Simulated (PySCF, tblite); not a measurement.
# CHN: fragmentation of the cation, part 2 of 4

tblite 0.8.0 and PySCF 2.14.0. Atoms count from 0. Earlier steps stand in the parts before.

## 12. Single point (CHN): PBE0-D3(BJ)/def2-TZVP

Geometry: PBE0-D3(BJ)/def2-SVP, that of another charge or spin state.

What the job is given:

```
{"job": {"kind": "sp", "xc": "PBE0", "basis": "def2-TZVP", "d3": "d3bj", "grid": 2}, "charge": 0, "multiplicity": 1}
C     -0.019465    -0.004756    -0.015939
N      1.191433     0.031268    -0.045658
H     -1.126729    -0.037505     0.011173
```

Output:

```text
coarse grid: 2768 points
cycle   1  E = -93.3050264012  dE =  1.023e-02  |g| = 3.550e-01  |ddm| = 1.356e+00
cycle   2  E = -93.1203264720  dE =  1.847e-01  |g| = 9.700e-01  |ddm| = 6.537e-01
cycle   3  E = -93.3396806174  dE = -2.194e-01  |g| = 4.016e-02  |ddm| = 4.503e-01
cycle   4  E = -93.3400825706  dE = -4.020e-04  |g| = 1.475e-02  |ddm| = 3.730e-02
cycle   5  E = -93.3401339439  dE = -5.137e-05  |g| = 1.234e-03  |ddm| = 1.019e-02
cycle   6  E = -93.3401343100  dE = -3.661e-07  |g| = 3.321e-04  |ddm| = 1.156e-03
final grid: 27576 points
cycle   7  E = -93.3362021195  dE = -9.394e-06  |g| = 2.708e-03  |ddm| = 1.488e-02
cycle   8  E = -93.3362025006  dE = -3.810e-07  |g| = 2.315e-03  |ddm| = 3.612e-03
cycle   9  E = -93.3362033761  dE = -8.755e-07  |g| = 1.272e-03  |ddm| = 1.784e-03
cycle  10  E = -93.3362037287  dE = -3.526e-07  |g| = 1.191e-04  |ddm| = 5.792e-04
cycle  11  E = -93.3362037317  dE = -3.032e-09  |g| = 9.341e-06  |ddm| = 6.509e-05
converged SCF energy = -93.3362037317
```

It took 0.34 s on 1 thread of Arm Neoverse V2, shared host.

## 13. Single point (CHN+ (doublet), C#[N+]): PBE0-D3(BJ)/def2-TZVP

Geometry: PBE0-D3(BJ)/def2-SVP.

What the job is given:

```
{"job": {"kind": "sp", "xc": "PBE0", "basis": "def2-TZVP", "d3": "d3bj", "grid": 2}, "charge": 1, "multiplicity": 2}
C     -0.019465    -0.004756    -0.015939
N      1.191433     0.031268    -0.045658
H     -1.126729    -0.037505     0.011173
```

Output:

```text
final grid: 27576 points
cycle   1  E = -92.8209408128  dE = -2.351e-02  |g| = 2.690e-01  |ddm| = 3.979e-01
cycle   2  E = -92.7664353865  dE =  5.451e-02  |g| = 4.269e-01  |ddm| = 3.512e-01
cycle   3  E = -92.8489948368  dE = -8.256e-02  |g| = 8.275e-02  |ddm| = 2.424e-01
cycle   4  E = -92.8522255951  dE = -3.231e-03  |g| = 4.170e-03  |ddm| = 4.426e-02
cycle   5  E = -92.8522364685  dE = -1.087e-05  |g| = 7.880e-04  |ddm| = 3.983e-03
cycle   6  E = -92.8522374218  dE = -9.534e-07  |g| = 3.265e-04  |ddm| = 9.894e-04
cycle   7  E = -92.8522378228  dE = -4.010e-07  |g| = 1.725e-04  |ddm| = 7.941e-04
cycle   8  E = -92.8522379581  dE = -1.353e-07  |g| = 6.372e-05  |ddm| = 5.910e-04
cycle   9  E = -92.8522379734  dE = -1.526e-08  |g| = 1.124e-05  |ddm| = 2.257e-04
cycle  10  E = -92.8522379738  dE = -3.841e-10  |g| = 2.382e-06  |ddm| = 3.500e-05
converged SCF energy = -92.8522379738
```

Run time: 0.68 s. Hardware: 1 thread of Arm Neoverse V2, shared host.

## 14. Optimising the geometry with GFN2-xTB

This step treats CN+, `[C+]#N`.

What the job is given:

```
{"job": {"kind": "relax", "xc": "GFN2-xTB", "basis": "xTB"}, "charge": 1, "multiplicity": 1}
C     -0.001000    -0.008400    -0.013300
N      1.125500     0.031700    -0.045300
```

Output:

```text
step      E/eV     max force
  0    -115.71634    3.562
  1    -115.23556   15.182
  2    -115.76050    0.943
  3    -115.76334    0.231
  4    -115.76352    0.005
```

The steps of the relaxation: (the energy doesn't fall at every step)

```tsv
step	energy from step 0 (eV)	largest force (eV/Å)
0	0.0000	3.5617
1	0.4808	15.1817
2	-0.0442	0.9430
3	-0.0470	0.2312
4	-0.0472	0.0050
```

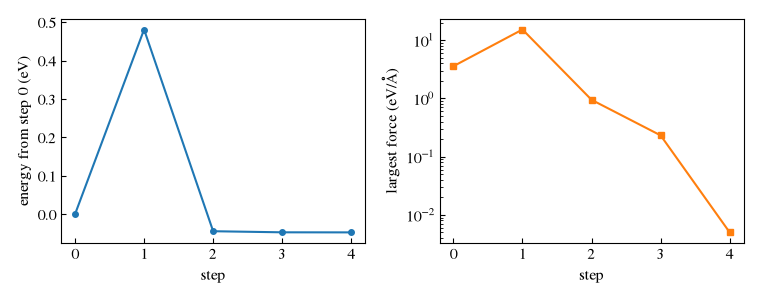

Energy and force, step by step.

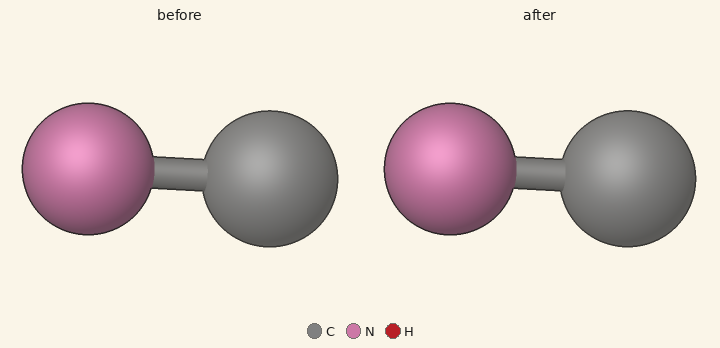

Before and after, at one scale.

The bond:

```tsv
bond	before (Å)	after (Å)	change (Å)
C0–N1	1.128	1.102	-0.026
```

The next job starts from the end point, and lists it.

## 15. Infrared spectrum with GFN2-xTB

What the job is given:

```
{"job": {"kind": "ir", "xc": "GFN2-xTB", "basis": "xTB"}, "charge": 1, "multiplicity": 1}
C      0.011827    -0.007903    -0.013698
N      1.112655     0.031256    -0.044888
```

Output:

```text
mode    cm-1     km/mol
  1    2527.9     25.89
ZPE 15.120  H(298)-E 23.797  G(298)-E -34.580 kJ/mol  S 195.80 J/(mol K)
```

The strongest bands and the atoms that carry them (share of the mass-weighted mode):

```tsv
cm⁻¹	km/mol	atoms
2528	25.9	C0 54 %, N1 46 %
```

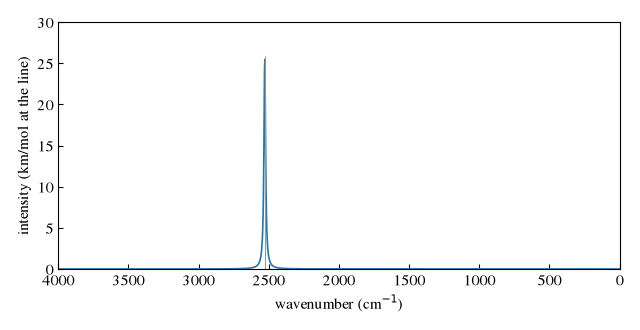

The infrared spectrum from these modes, unscaled. Lines are broadened to a width of 14 cm⁻¹ (Lorentzian).

## 16. Optimising the geometry at PBE0-D3(BJ)/def2-SVP

This step treats CN+, `[C+]#N`.

What the job is given:

```
{"job": {"xc": "PBE0", "basis": "def2-SVP", "d3": "d3bj", "grid": 1, "kind": "geom"}, "charge": 1, "multiplicity": 1}
C      0.011827    -0.007903    -0.013698
N      1.112655     0.031256    -0.044888
```

Output:

```text
step   0  E = -91.95324379  max force = 0.205603
step   1  E = -91.96647614  max force = 0.010170
step   2  E = -91.96651775  max force = 0.002262
step   3  E = -91.96651975  max force = 0.000035
optimisation converged
```

It took 0.48 s on 1 thread of Arm Neoverse V2, shared host.

The steps of the relaxation:

```tsv
step	energy from step 0 (eV)	largest force component (eV/Å)
0	0.0000	10.5725
1	-0.3601	0.5230
2	-0.3612	0.1163
3	-0.3613	0.0018
```

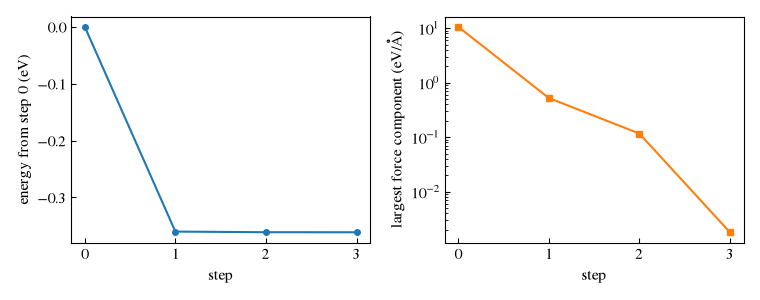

Energy and force, step by step.

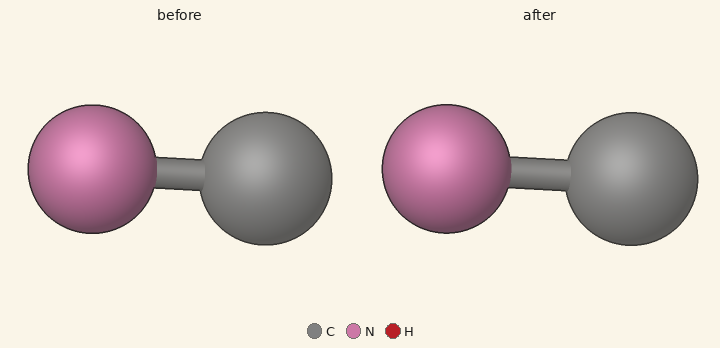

The geometry before (left) and after (right).

The bond:

```tsv
bond	before (Å)	after (Å)	change (Å)
C0–N1	1.102	1.176	+0.074
```

The next job starts from the end point, and lists it.

```tsv
at the end point	value
point group (found at 0.08 Å tolerance)	Cinfv
rotational constants (GHz, main isotopes)	56.518, 56.518
```

## 17. Harmonic vibrations (CN+, [C+]#N, multiplicity 1): PBE0-D3(BJ)/def2-SVP

What the job is given:

```
{"job": {"xc": "PBE0", "basis": "def2-SVP", "d3": "d3bj", "grid": 2, "kind": "hessian"}, "charge": 1, "multiplicity": 1}
C     -0.025132    -0.009352    -0.012528
N      1.149960     0.032700    -0.046064
```

Output:

```text
coarse grid: 2152 points
cycle   1  E = -91.8453934365  dE =  7.619e-01  |g| = 5.748e-01  |ddm| = 1.774e+00
cycle   2  E = -90.3177557810  dE =  1.528e+00  |g| = 2.475e+00  |ddm| = 2.019e+00
cycle   3  E = -91.9477961960  dE = -1.630e+00  |g| = 1.797e-01  |ddm| = 1.703e+00
cycle   4  E = -91.9550632139  dE = -7.267e-03  |g| = 2.669e-02  |ddm| = 1.484e-01
cycle   5  E = -91.9551999744  dE = -1.368e-04  |g| = 8.775e-03  |ddm| = 1.735e-02
cycle   6  E = -91.9552159701  dE = -1.600e-05  |g| = 2.676e-03  |ddm| = 3.576e-03
cycle   7  E = -91.9552175538  dE = -1.584e-06  |g| = 5.919e-04  |ddm| = 1.287e-03
final grid: 22200 points
cycle   8  E = -91.9665288402  dE = -2.734e-06  |g| = 1.339e-03  |ddm| = 5.214e-03
cycle   9  E = -91.9665273361  dE =  1.504e-06  |g| = 2.999e-03  |ddm| = 2.556e-03
cycle  10  E = -91.9665283084  dE = -9.723e-07  |g| = 2.103e-03  |ddm| = 3.046e-03
cycle  11  E = -91.9665293161  dE = -1.008e-06  |g| = 8.654e-05  |ddm| = 1.299e-03
cycle  12  E = -91.9665293206  dE = -4.512e-09  |g| = 1.818e-05  |ddm| = 1.711e-04
cycle  13  E = -91.9665293223  dE = -1.646e-09  |g| = 1.061e-05  |ddm| = 1.422e-04
cycle  14  E = -91.9665293236  dE = -1.381e-09  |g| = 3.390e-06  |ddm| = 2.668e-04
cycle  15  E = -91.9665293237  dE = -2.262e-11  |g| = 5.153e-07  |ddm| = 3.622e-05
converged SCF energy = -91.9665293237

mode    cm-1
  1    2151.9
ZPE 12.871  H(298)-E 21.548  G(298)-E -37.153 kJ/mol  S 196.88 J/(mol K)
```

It took 1.1 s on 1 thread of Arm Neoverse V2, shared host.

Zero-point energy 12.87 kJ/mol (xTB gave 15.12).

## 18. Single point (CN+, [C+]#N, multiplicity 1): PBE0-D3(BJ)/def2-TZVP

Geometry: PBE0-D3(BJ)/def2-SVP.

What the job is given:

```
{"job": {"kind": "sp", "xc": "PBE0", "basis": "def2-TZVP", "d3": "d3bj", "grid": 2}, "charge": 1, "multiplicity": 1}
C     -0.025132    -0.009352    -0.012528
N      1.149960     0.032700    -0.046064
```

Output:

```text
coarse grid: 2152 points
cycle   1  E = -91.9743200861  dE =  7.637e-01  |g| = 5.699e-01  |ddm| = 1.300e+00
cycle   2  E = -90.6336062663  dE =  1.341e+00  |g| = 2.436e+00  |ddm| = 1.421e+00
cycle   3  E = -92.0717530377  dE = -1.438e+00  |g| = 1.909e-01  |ddm| = 1.200e+00
cycle   4  E = -92.0782244021  dE = -6.471e-03  |g| = 5.240e-02  |ddm| = 1.134e-01
cycle   5  E = -92.0787721444  dE = -5.477e-04  |g| = 9.949e-03  |ddm| = 2.099e-02
cycle   6  E = -92.0787924534  dE = -2.031e-05  |g| = 2.597e-03  |ddm| = 3.322e-03
cycle   7  E = -92.0787939110  dE = -1.458e-06  |g| = 2.311e-04  |ddm| = 1.132e-03
final grid: 22200 points
cycle   8  E = -92.0753078836  dE = -5.668e-06  |g| = 2.894e-03  |ddm| = 1.189e-02
cycle   9  E = -92.0752811858  dE =  2.670e-05  |g| = 1.153e-02  |ddm| = 6.290e-03
cycle  10  E = -92.0753088400  dE = -2.765e-05  |g| = 1.583e-03  |ddm| = 5.970e-03
cycle  11  E = -92.0753094042  dE = -5.642e-07  |g| = 6.088e-05  |ddm| = 8.060e-04
cycle  12  E = -92.0753094055  dE = -1.281e-09  |g| = 1.482e-05  |ddm| = 6.206e-05
converged SCF energy = -92.0753094055
```

Run time: 0.25 s. Hardware: 1 thread of Arm Neoverse V2, shared host.

## 19. Relaxing the molecule with GFN2-xTB

This step treats CN+ (triplet).

What the job is given:

```
{"job": {"kind": "relax", "xc": "GFN2-xTB", "basis": "xTB"}, "charge": 1, "multiplicity": 3}
C     -0.008900    -0.015500    -0.017800
N      1.139200     0.041400    -0.069100
```

Output:

```text
step      E/eV     max force
  0    -112.60260    1.487
  1    -112.57678    2.427
  2    -112.61270    0.195
  3    -112.61289    0.030
  4    -112.61290    0.000
```

Relaxation path: (the energy doesn't fall at every step)

```tsv
step	energy from step 0 (eV)	largest force (eV/Å)
0	0.0000	1.4873
1	0.0258	2.4274
2	-0.0101	0.1955
3	-0.0103	0.0300
4	-0.0103	0.0000
```

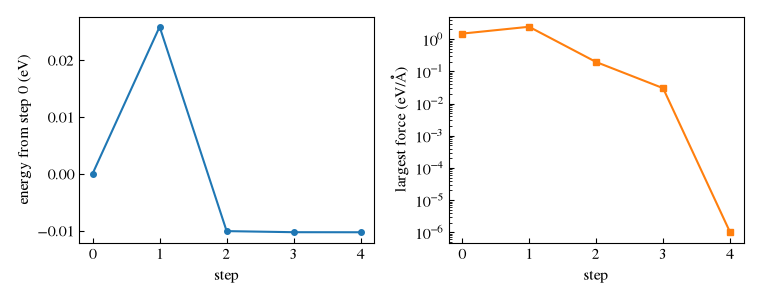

Energy and largest force along the relaxation.

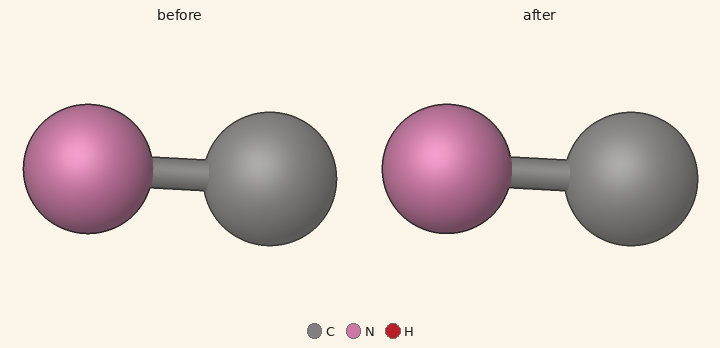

The geometry before (left) and after (right).

The bond:

```tsv
bond	before (Å)	after (Å)	change (Å)
C0–N1	1.151	1.165	+0.014
```

The next job starts from the end point, and lists it.

## 20. Harmonic vibrations with GFN2-xTB

What the job is given:

```
{"job": {"kind": "ir", "xc": "GFN2-xTB", "basis": "xTB"}, "charge": 1, "multiplicity": 3}
C     -0.015947    -0.015819    -0.017495
N      1.146289     0.041703    -0.069395
```

Output:

```text
mode    cm-1     km/mol
  1    2036.1      3.07
ZPE 12.179  H(298)-E 20.857  G(298)-E -40.520 kJ/mol  S 205.86 J/(mol K)
```

The strongest bands and the atoms that carry them (share of the mass-weighted mode):

```tsv
cm⁻¹	km/mol	atoms
2036	3.1	C0 54 %, N1 46 %
```

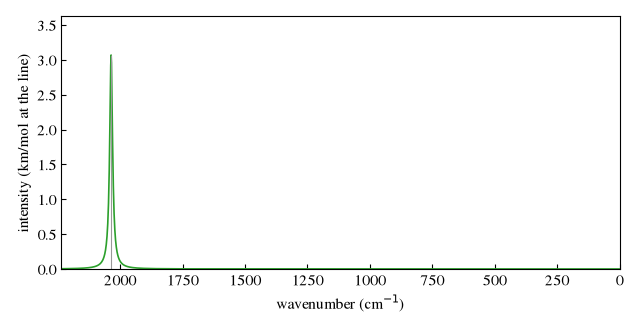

The infrared spectrum from these modes, unscaled. Lines are broadened to a width of 14 cm⁻¹ (Lorentzian).

## 21. Optimising the geometry at PBE0-D3(BJ)/def2-SVP

This step treats CN+ (triplet).

What the job is given:

```
{"job": {"xc": "PBE0", "basis": "def2-SVP", "d3": "d3bj", "grid": 1, "kind": "geom"}, "charge": 1, "multiplicity": 3}
C     -0.015947    -0.015819    -0.017495
N      1.146289     0.041703    -0.069395
```

Output:

```text
step   0  E = -92.00517626  max force = 0.130648
step   1  E = -92.01243974  max force = 0.007838
step   2  E = -92.01247449  max force = 0.001585
step   3  E = -92.01247598  max force = 0.000037
optimisation converged
```

Wall time 0.74 s (1 thread of Arm Neoverse V2, shared host).

Step by step:

```tsv
step	energy from step 0 (eV)	largest force component (eV/Å)
0	0.0000	6.7182
1	-0.1976	0.4030
2	-0.1986	0.0815
3	-0.1986	0.0019
```

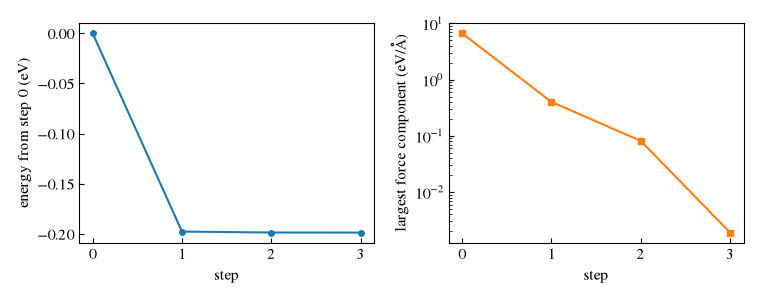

Energy and largest force along the relaxation.

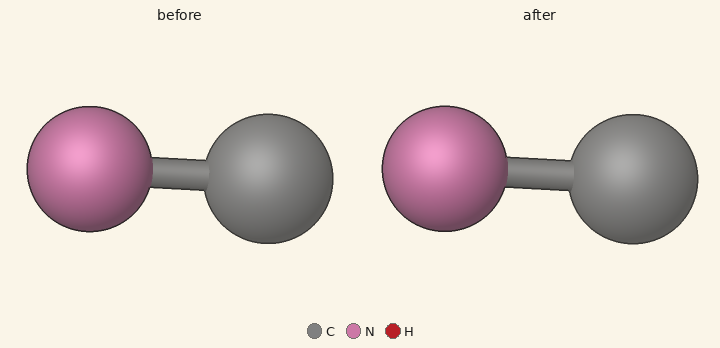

Before and after, at one scale.

The bond:

```tsv
bond	before (Å)	after (Å)	change (Å)
C0–N1	1.165	1.228	+0.063
```

The final coordinates are the input of the step that follows.

```tsv
at the end point	value
point group (found at 0.08 Å tolerance)	Cinfv
rotational constants (GHz, main isotopes)	51.835, 51.835
⟨S²⟩	2.010
```

## 22. Harmonic vibrations (CN+ (triplet)): PBE0-D3(BJ)/def2-SVP

What the job is given:

```
{"job": {"xc": "PBE0", "basis": "def2-SVP", "d3": "d3bj", "grid": 2, "kind": "hessian"}, "charge": 1, "multiplicity": 3}
C     -0.041584    -0.010943    -0.019353
N      1.183960     0.050191    -0.074590
```

Output:

```text
coarse grid: 2152 points
cycle   1  E = -91.9335373962  dE =  5.862e-01  |g| = 3.074e-01  |ddm| = 1.237e+00
cycle   2  E = -91.9645709095  dE = -3.103e-02  |g| = 2.502e-01  |ddm| = 6.425e-01
cycle   3  E = -91.9653196734  dE = -7.488e-04  |g| = 2.698e-01  |ddm| = 4.045e-01
cycle   4  E = -92.0004584367  dE = -3.514e-02  |g| = 1.719e-02  |ddm| = 1.833e-01
cycle   5  E = -92.0010930692  dE = -6.346e-04  |g| = 9.876e-03  |ddm| = 4.691e-02
cycle   6  E = -92.0014055784  dE = -3.125e-04  |g| = 4.316e-03  |ddm| = 3.655e-02
cycle   7  E = -92.0015332771  dE = -1.277e-04  |g| = 1.774e-03  |ddm| = 3.310e-02
cycle   8  E = -92.0015490816  dE = -1.580e-05  |g| = 6.342e-04  |ddm| = 9.458e-03
cycle   9  E = -92.0015511191  dE = -2.037e-06  |g| = 1.432e-04  |ddm| = 4.107e-03
final grid: 22200 points
cycle  10  E = -92.0124792839  dE = -2.575e-06  |g| = 1.468e-03  |ddm| = 3.714e-03
cycle  11  E = -92.0124749919  dE =  4.292e-06  |g| = 3.348e-03  |ddm| = 3.297e-03
cycle  12  E = -92.0124805258  dE = -5.534e-06  |g| = 2.889e-04  |ddm| = 2.636e-03
cycle  13  E = -92.0124806323  dE = -1.065e-07  |g| = 1.160e-04  |ddm| = 4.025e-04
cycle  14  E = -92.0124807257  dE = -9.347e-08  |g| = 5.531e-05  |ddm| = 7.849e-04
cycle  15  E = -92.0124807437  dE = -1.796e-08  |g| = 1.971e-05  |ddm| = 3.858e-04
cycle  16  E = -92.0124807455  dE = -1.763e-09  |g| = 9.254e-06  |ddm| = 1.045e-04
cycle  17  E = -92.0124807457  dE = -1.976e-10  |g| = 9.807e-07  |ddm| = 3.464e-05
cycle  18  E = -92.0124807457  dE = -1.734e-12  |g| = 2.778e-07  |ddm| = 3.070e-06
converged SCF energy = -92.0124807457

mode    cm-1
  1    1890.6
ZPE 11.309  H(298)-E 19.987  G(298)-E -41.653 kJ/mol  S 206.74 J/(mol K)
```

Run time: 1.9 s. Hardware: 1 thread of Arm Neoverse V2, shared host.

Zero-point energy 11.31 kJ/mol (xTB gave 12.18).

(Continued in part 3 of 4.)
